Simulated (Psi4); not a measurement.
# quartet PO at 4 levels

Aim: a comparison of 4 runs (UHF/cc-pVTZ, UB2PLYP/cc-pVTZ, UBHLYP/cc-pVTZ, UM06-2X/cc-pVTZ) of quartet PO. 

Program for the calculation: Psi4 1.11.

1 further run of the same task is left out (it didn't finish).

**Experimental background.**

Q: How long is the bond?
A: Ultraviolet spectroscopy gives an equilibrium length $r_e = 1.4759$ Å [6]. An older compiled distance is $147.4$ pm [5]. Another old value, $1.449$ Å [4], is too short: it disagrees with the rotational constant below, whereas $1.4759$ Å fits it.

Q: What is the rotational constant?
A: For $^{31}\mathrm{P}^{16}\mathrm{O}$ in its $X\,^2\Pi$ ground state, the compiled $B_e$ is $0.7337$ cm$^{-1}$ [1].

Q: How far is the ground state split?
A: The two components of $X\,^2\Pi$ lie $223.8$ cm$^{-1}$ apart, an old value read from the heads of electronic bands [8].

Q: How strongly does PO bind an electron?
A: Compiled electron affinities of the neutral radical are $1.092$ eV [3] and $1.11$ eV [2], the latter being the older value. Spin-orbit coupling lowers neutral PO by half the doublet splitting, so a calculation without it overestimates the affinity by roughly $0.01$ eV on this account.

Q: How strong is the bond?
A: The compiled bond energy is $141$ kcal/mol [7]. Zero-point vibration takes up roughly $2$ kcal/mol of the well depth, so a static calculation should give a larger figure than a dissociation energy counted from the lowest vibrational level.

Sources

[1] a printed reference work, on spectroscopic constants of diatomic molecules
[2] a printed reference work, on molecular dipole moments, polarizabilities and electron affinities
[3] a printed reference work, on electron affinities of atoms and small molecules
[4] a printed reference work, on dissociation energies and lengths of chemical bonds
[5] a printed reference work, on bond energies and lengths of gaseous monoxides
[6] a printed reference work, on gas-phase molecular structures of inorganic molecules
[7] a printed reference work, on lone pairs, electronegativity and diatomic bond energies
[8] a printed reference work, on spectroscopic constants of diatomic molecules

The runs below aren't set against these values.

### 1 The molecule

The species is PO (2 atoms), meant as a quartet with charge 0. SMILES of the parent species: `O=[P]`. The shape is that of a PBE0-D4/def2-TZVP optimisation. That shape belongs to the parent species and isn't relaxed for this state.

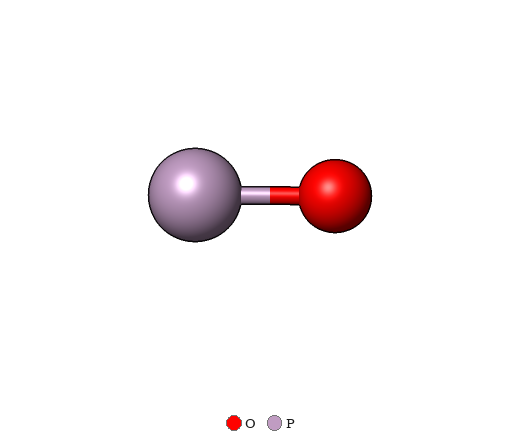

The structure, seen from a chosen angle (oxygen red, phosphorus pink).

### 2 Energy and forces at UHF/cc-pVTZ (run 1)

The input, run.py:

```python
import psi4

psi4.set_memory('2200 MB')
psi4.set_num_threads(1)
psi4.core.set_output_file('psi4.out', False)

molecule = psi4.geometry("""
0 4
O      0.000000     0.000000    -0.009450
P      0.000000     0.000000     1.464540
symmetry c1
""")

options = {'reference': 'uhf', 'puream': True, 'e_convergence': 1e-09, 'd_convergence': 1e-08, 'scf_type': 'pk', 'maxiter': 100}
psi4.set_options(options)

energy_value, wavefunction = psi4.gradient('hf/cc-pVTZ', molecule=molecule, return_wfn=True)
psi4.oeprop(wavefunction, 'QUADRUPOLE', 'WIBERG_LOWDIN_INDICES', 'MULLIKEN_CHARGES', title='HF')
print('gradient / Eh bohr^-1')
print(energy_value.np.round(6))
print(f'energy = {wavefunction.energy():.10f} Eh')
```

Command:

```sh
$ python run.py
```

psi4.out:

```text
[...]
  Running in c1 symmetry.
[...]
  Nuclear repulsion =   43.081204947387704
[...]
  Multiplicity = 4
[...]
  Nalpha       = 13
  Nbeta        = 10
[...]
    Number of basis functions: 64
[...]
   @UHF iter   1:  -415.37481499697998   -5.27742e-01   7.37760e-03 ADIIS/DIIS
[...]
   @UHF iter  15:  -415.49345888020497   -2.64322e-11   9.25045e-09 DIIS
[...]
   @S^2 Observed:                3.790047638E+00
[...]
    Orbital Energies [Eh]
    ---------------------
    Alpha Occupied:
       1A    -80.036364     2A    -20.614699     3A     -7.576561
       4A     -5.475632     5A     -5.475632     6A     -5.471916
       7A     -1.421252     8A     -0.849492     9A     -0.648099
      10A     -0.627580    11A     -0.627580    12A     -0.365416
      13A     -0.365416
    Alpha Virtual:
      14A      0.137460    15A      0.328577    16A      0.366200
      17A      0.366200    18A      0.377869    19A      0.377869
      20A      0.419267    21A      0.512828    22A      0.512828
      23A      0.684298    24A      0.840139    25A      0.840139
[...]
  @UHF Final Energy:  -415.49345888020497
   => Energetics <=
    Nuclear Repulsion Energy =             43.0812049473877039
    One-Electron Energy =                -660.2197491563756557
    Two-Electron Energy =                 201.6450853287829545
    Total Energy =                       -415.4934588802049689
  UHF NO Occupations:
  HONO-2 :   11  A 1.0000000
  HONO-1 :   12  A 1.0000000
[...]
  -Total Gradient:
     Atom            X                  Y                   Z
    ------   -----------------  -----------------  -----------------
       1        0.000000000000    -0.000000000000     0.076925287840
       2       -0.000000000000     0.000000000000    -0.076925287841
[...]
 Multipole Moments:
 ------------------------------------------------------------------------------------
     Multipole            Electronic (a.u.)      Nuclear  (a.u.)        Total (a.u.)
 ------------------------------------------------------------------------------------
 L = 1.  Multiply by 2.5417464519 to convert [e a0] to [Debye]
 Dipole X            :          0.0000000            0.0000000            0.0000000
 Dipole Y            :          0.0000000            0.0000000            0.0000000
 Dipole Z            :          1.3643293           -0.4665088            0.8978205
 Magnitude           :                                                    0.8978205
 L = 2.  Multiply by 1.3450342976 to convert [e a0^2] to [Debye ang]
 Quadrupole XX       :        -13.4728893            0.0000000          -13.4728893
 Quadrupole XY       :         -0.0000000            0.0000000           -0.0000000
[...]
  Mulliken Charges: (a.u.)
   Center  Symbol    Alpha    Beta     Spin     Total
       1     O     4.57590  3.82340  0.75250 -0.39930
       2     P     8.42410  6.17660  2.24750  0.39930
   Total alpha = 13.00000, Total beta = 10.00000, Total charge = -0.00000
  Wiberg Bond Indices using Orthogonal Lowdin Orbitals:
  Total Bond Index:
  Irrep: 1 Size: 2 x 2
                 1                   2
[...]
```

The script printed:

```text
gradient / Eh bohr^-1
[[ 0.       -0.        0.076925]
 [-0.        0.       -0.076925]]
energy = -415.4934588802 Eh
```

Wall time 5.1 s (1 thread of Intel Xeon 6975P-C (Granite Rapids), shared host); peak memory 0.42 GiB.

### 3 A single-point energy at UB2PLYP/cc-pVTZ (density fitting for correlation) (run 2)

The input, run.py:

```python
import numpy as np
from ase.calculators.psi4 import Psi4
from ase import Atoms

mol = Atoms(['O', 'P'], positions=[
    [0.000000, 0.000000, -0.009450],
    [0.000000, 0.000000, 1.464540],
])
calc = Psi4(atoms=mol, method='b2plyp', basis='cc-pVTZ', memory='2200MB', num_threads=1, charge=0, multiplicity=4, label='op', reference='uks')
calc.psi4.set_options({'puream': True, 'e_convergence': 1e-09, 'd_convergence': 1e-08, 'scf_type': 'pk', 'dft_radial_points': 99, 'dft_spherical_points': 590, 'num_frozen_docc': 6, 'maxiter': 100})
mol.calc = calc

print(f'energy: {mol.get_potential_energy():.6f} eV')
```

Command:

```sh
$ python run.py
```

op.dat:

```text
[...]
  Running in c1 symmetry.
[...]
  Nuclear repulsion =   43.081204947387704
[...]
  Multiplicity = 4
[...]
  Nalpha       = 13
  Nbeta        = 10
[...]
    Number of basis functions: 64
[...]
   @UKS iter   1:  -416.00275431085146   -2.56497e-01   9.13249e-03 ADIIS/DIIS
[...]
   @UKS iter  13:  -416.15111347225280   -4.54747e-12   8.29706e-09 DIIS
[...]
   @S^2 Observed:                3.768392714E+00
[...]
    Orbital Energies [Eh]
    ---------------------
    Alpha Occupied:
       1A    -78.368423     2A    -19.796410     3A     -7.019976
       4A     -5.074249     5A     -5.072736     6A     -5.072736
       7A     -1.221843     8A     -0.709001     9A     -0.536206
      10A     -0.518441    11A     -0.518441    12A     -0.275739
      13A     -0.275739
    Alpha Virtual:
      14A      0.065089    15A      0.261412    16A      0.298706
      17A      0.298706    18A      0.301667    19A      0.301667
      20A      0.333715    21A      0.417627    22A      0.417627
      23A      0.569157    24A      0.714752    25A      0.714752
[...]
  @UKS Final Energy:  -416.15111347225280
   => Energetics <=
    Nuclear Repulsion Energy =             43.0812049473877039
    One-Electron Energy =                -660.3193481623213756
    Two-Electron Energy =                 216.2718291743263137
    DFT Exchange-Correlation Energy =     -15.1847994316454873
    Empirical Dispersion Energy =           0.0000000000000000
    VV10 Nonlocal Energy =                  0.0000000000000000
    Total Energy =                       -416.1511134722528595
[...]
 Multipole Moments:
 ------------------------------------------------------------------------------------
     Multipole            Electronic (a.u.)      Nuclear  (a.u.)        Total (a.u.)
 ------------------------------------------------------------------------------------
 L = 1.  Multiply by 2.5417464519 to convert [e a0] to [Debye]
 Dipole X            :         -0.0000000            0.0000000           -0.0000000
 Dipole Y            :          0.0000000            0.0000000            0.0000000
 Dipole Z            :          1.1147729           -0.4665088            0.6482641
 Magnitude           :                                                    0.6482641
[...]
```

The script printed:

```text
energy: -11326.989619 eV
```

Run time: 5.7 s. Hardware: 1 thread of Intel Xeon 6975P-C (Granite Rapids), shared host; peak memory 0.67 GiB.

### 4 Energy and gradient at UBHLYP/cc-pVTZ (run 3)

The input, job.dat:

```
memory 2.2 GB

molecule m {
  0 4
  O      0.000000     0.000000    -0.009450
  P      0.000000     0.000000     1.464540
  symmetry c1
}

set {
  reference            uks
  puream               true
  e_convergence        1e-09
  d_convergence        1e-08
  scf_type             pk
  dft_radial_points    99
  dft_spherical_points 590
  maxiter              100
}

E, wfn = gradient('bhhlyp/cc-pVTZ', return_wfn=True)
oeprop(wfn, 'MULLIKEN_CHARGES', 'WIBERG_LOWDIN_INDICES', 'MAYER_INDICES', title='BHHLYP')
print_variables()
```

Command:

```sh
$ psi4 -n 1 job.dat job.out
```

job.out (excerpt; [...] marks lines left out):

```text
[...]
  Running in c1 symmetry.
[...]
  Nuclear repulsion =   43.081204947387704
[...]
  Multiplicity = 4
[...]
  Nalpha       = 13
  Nbeta        = 10
[...]
    Number of basis functions: 64
[...]
   @UKS iter   1:  -416.23314447454260   -2.30877e-01   9.39073e-03 ADIIS/DIIS
[...]
   @UKS iter  13:  -416.38902627526778   -5.62750e-12   4.57800e-09 DIIS
[...]
   @S^2 Observed:                3.766073704E+00
[...]
  @UKS Final Energy:  -416.38902627526778
   => Energetics <=
    Nuclear Repulsion Energy =             43.0812049473877039
    One-Electron Energy =                -660.3837215229737012
    Two-Electron Energy =                 217.2645796607988586
    DFT Exchange-Correlation Energy =     -16.3510893604806817
    Empirical Dispersion Energy =           0.0000000000000000
    VV10 Nonlocal Energy =                  0.0000000000000000
    Total Energy =                       -416.3890262752677813
[...]
 Multipole Moments:
 ------------------------------------------------------------------------------------
     Multipole            Electronic (a.u.)      Nuclear  (a.u.)        Total (a.u.)
 ------------------------------------------------------------------------------------
 L = 1.  Multiply by 2.5417464519 to convert [e a0] to [Debye]
 Dipole X            :         -0.0000000            0.0000000           -0.0000000
 Dipole Y            :          0.0000000            0.0000000            0.0000000
 Dipole Z            :          1.0828518           -0.4665088            0.6163430
 Magnitude           :                                                    0.6163430
[...]
  -Total Gradient:
     Atom            X                  Y                   Z
    ------   -----------------  -----------------  -----------------
       1       -0.000000000000    -0.000000000000     0.096528208837
       2        0.000000000000    -0.000000000000    -0.096528248668
[...]
  Mulliken Charges: (a.u.)
   Center  Symbol    Alpha    Beta     Spin     Total
       1     O     4.56965  3.73726  0.83239 -0.30691
       2     P     8.43035  6.26274  2.16761  0.30691
   Total alpha = 13.00000, Total beta = 10.00000, Total charge = -0.00000
  Mayer Bond Indices:
  Total Bond Index:
  Irrep: 1 Size: 2 x 2
                 1                   2
[...]
```

Run time: 11 s. Hardware: 1 thread of Intel Xeon 6975P-C (Granite Rapids), shared host; peak memory 0.63 GiB.

### 5 A single-point energy at UM06-2X/cc-pVTZ (run 4)

The input, job.py:

```python
import psi4

psi4.set_memory('2200 MB')
psi4.set_num_threads(1)
psi4.set_output_file('output.dat', False)

mol = psi4.geometry("""
0 4
O      0.000000     0.000000    -0.009450
P      0.000000     0.000000     1.464540
symmetry c1
""")

psi4.set_options({
    'basis': 'cc-pVTZ',
    'reference': 'uks',
    'puream': True,
    'e_convergence': 1e-09,
    'd_convergence': 1e-08,
    'scf_type': 'pk',
    'dft_radial_points': 99,
    'dft_spherical_points': 590,
    'maxiter': 100,
})

E, wfn = psi4.energy('m06-2x', return_wfn=True)
print(f'm06-2x energy: {E:.10f} Eh')
```

Command:

```sh
$ python job.py
```

output.dat:

```text
[...]
  Running in c1 symmetry.
[...]
  Nuclear repulsion =   43.081204947387704
[...]
  Multiplicity = 4
[...]
  Nalpha       = 13
  Nbeta        = 10
[...]
    Number of basis functions: 64
[...]
   @UKS iter   1:  -416.24033462201055   -2.26601e-01   8.93870e-03 ADIIS/DIIS
[...]
   @UKS iter  13:  -416.37583649143693   -1.45519e-11   8.60761e-09 DIIS
[...]
   @S^2 Observed:                3.763443480E+00
[...]
    Orbital Energies [Eh]
    ---------------------
    Alpha Occupied:
       1A    -78.142550     2A    -19.677913     3A     -6.932373
       4A     -5.052081     5A     -5.051428     6A     -5.051428
       7A     -1.184618     8A     -0.689015     9A     -0.517693
      10A     -0.512750    11A     -0.512750    12A     -0.272159
      13A     -0.272159
    Alpha Virtual:
      14A      0.051420    15A      0.246311    16A      0.284128
      17A      0.284128    18A      0.292582    19A      0.292582
      20A      0.325159    21A      0.387255    22A      0.387255
      23A      0.556589    24A      0.701732    25A      0.701732
[...]
  @UKS Final Energy:  -416.37583649143693
   => Energetics <=
    Nuclear Repulsion Energy =             43.0812049473877039
    One-Electron Energy =                -660.3658221756998046
    Two-Electron Energy =                 216.0099985292602014
    DFT Exchange-Correlation Energy =     -15.1012177923850324
    Empirical Dispersion Energy =           0.0000000000000000
    VV10 Nonlocal Energy =                  0.0000000000000000
    Total Energy =                       -416.3758364914369281
[...]
 Multipole Moments:
 ------------------------------------------------------------------------------------
     Multipole            Electronic (a.u.)      Nuclear  (a.u.)        Total (a.u.)
 ------------------------------------------------------------------------------------
 L = 1.  Multiply by 2.5417464519 to convert [e a0] to [Debye]
 Dipole X            :          0.0000000            0.0000000            0.0000000
 Dipole Y            :          0.0000000            0.0000000            0.0000000
 Dipole Z            :          1.2569806           -0.4665088            0.7904718
 Magnitude           :                                                    0.7904718
[...]
```

On the terminal:

```text
m06-2x energy: -416.3758364914 Eh
```

Wall time 8.4 s (1 thread of Intel Xeon 6975P-C (Granite Rapids), shared host); peak memory 0.92 GiB.

### 6 The series

| run | level | task | frozen core orbitals | energy (Eh) | dipole moment (D) | HOMO energy (eV) | LUMO energy (eV) | wall time |
| --- | --- | --- | --- | --- | --- | --- | --- | --- |
| 1 | UHF/cc-pVTZ | gradient | 0 | -415.493459 | 2.28 | -9.94 | -2.42 | 5.1 s |
| 2 | UB2PLYP/cc-pVTZ (density fitting for correlation) | energy | 6 | -416.259194 | – | -7.50 | -5.65 | 5.7 s |
| 3 | UBHLYP/cc-pVTZ | gradient | 0 | -416.389026 | 1.57 | -7.43 | -6.18 | 11 s |
| 4 | UM06-2X/cc-pVTZ | energy | 0 | -416.375836 | 2.01 | -7.41 | -6.21 | 8.4 s |

### 7 Results

| quantity | value |
| --- | --- |
| run 4: total energy | -416.37584 Eh |
| run 4: dipole moment | 2.01 D |
| run 4: HOMO energy (highest over α and β) | -7.41 eV |
| run 4: LUMO energy (lowest over α and β) | -6.21 eV |
| run 4: ⟨S²⟩ | 3.763 |

In words: Over runs 1, 3, 4 the dipole moment (its size) runs from 1.57 D (UBHLYP/cc-pVTZ) to 2.28 D (UHF/cc-pVTZ). Totals of different functionals can't be ranked against each other. All runs together took 30 s, the longest 11 s.
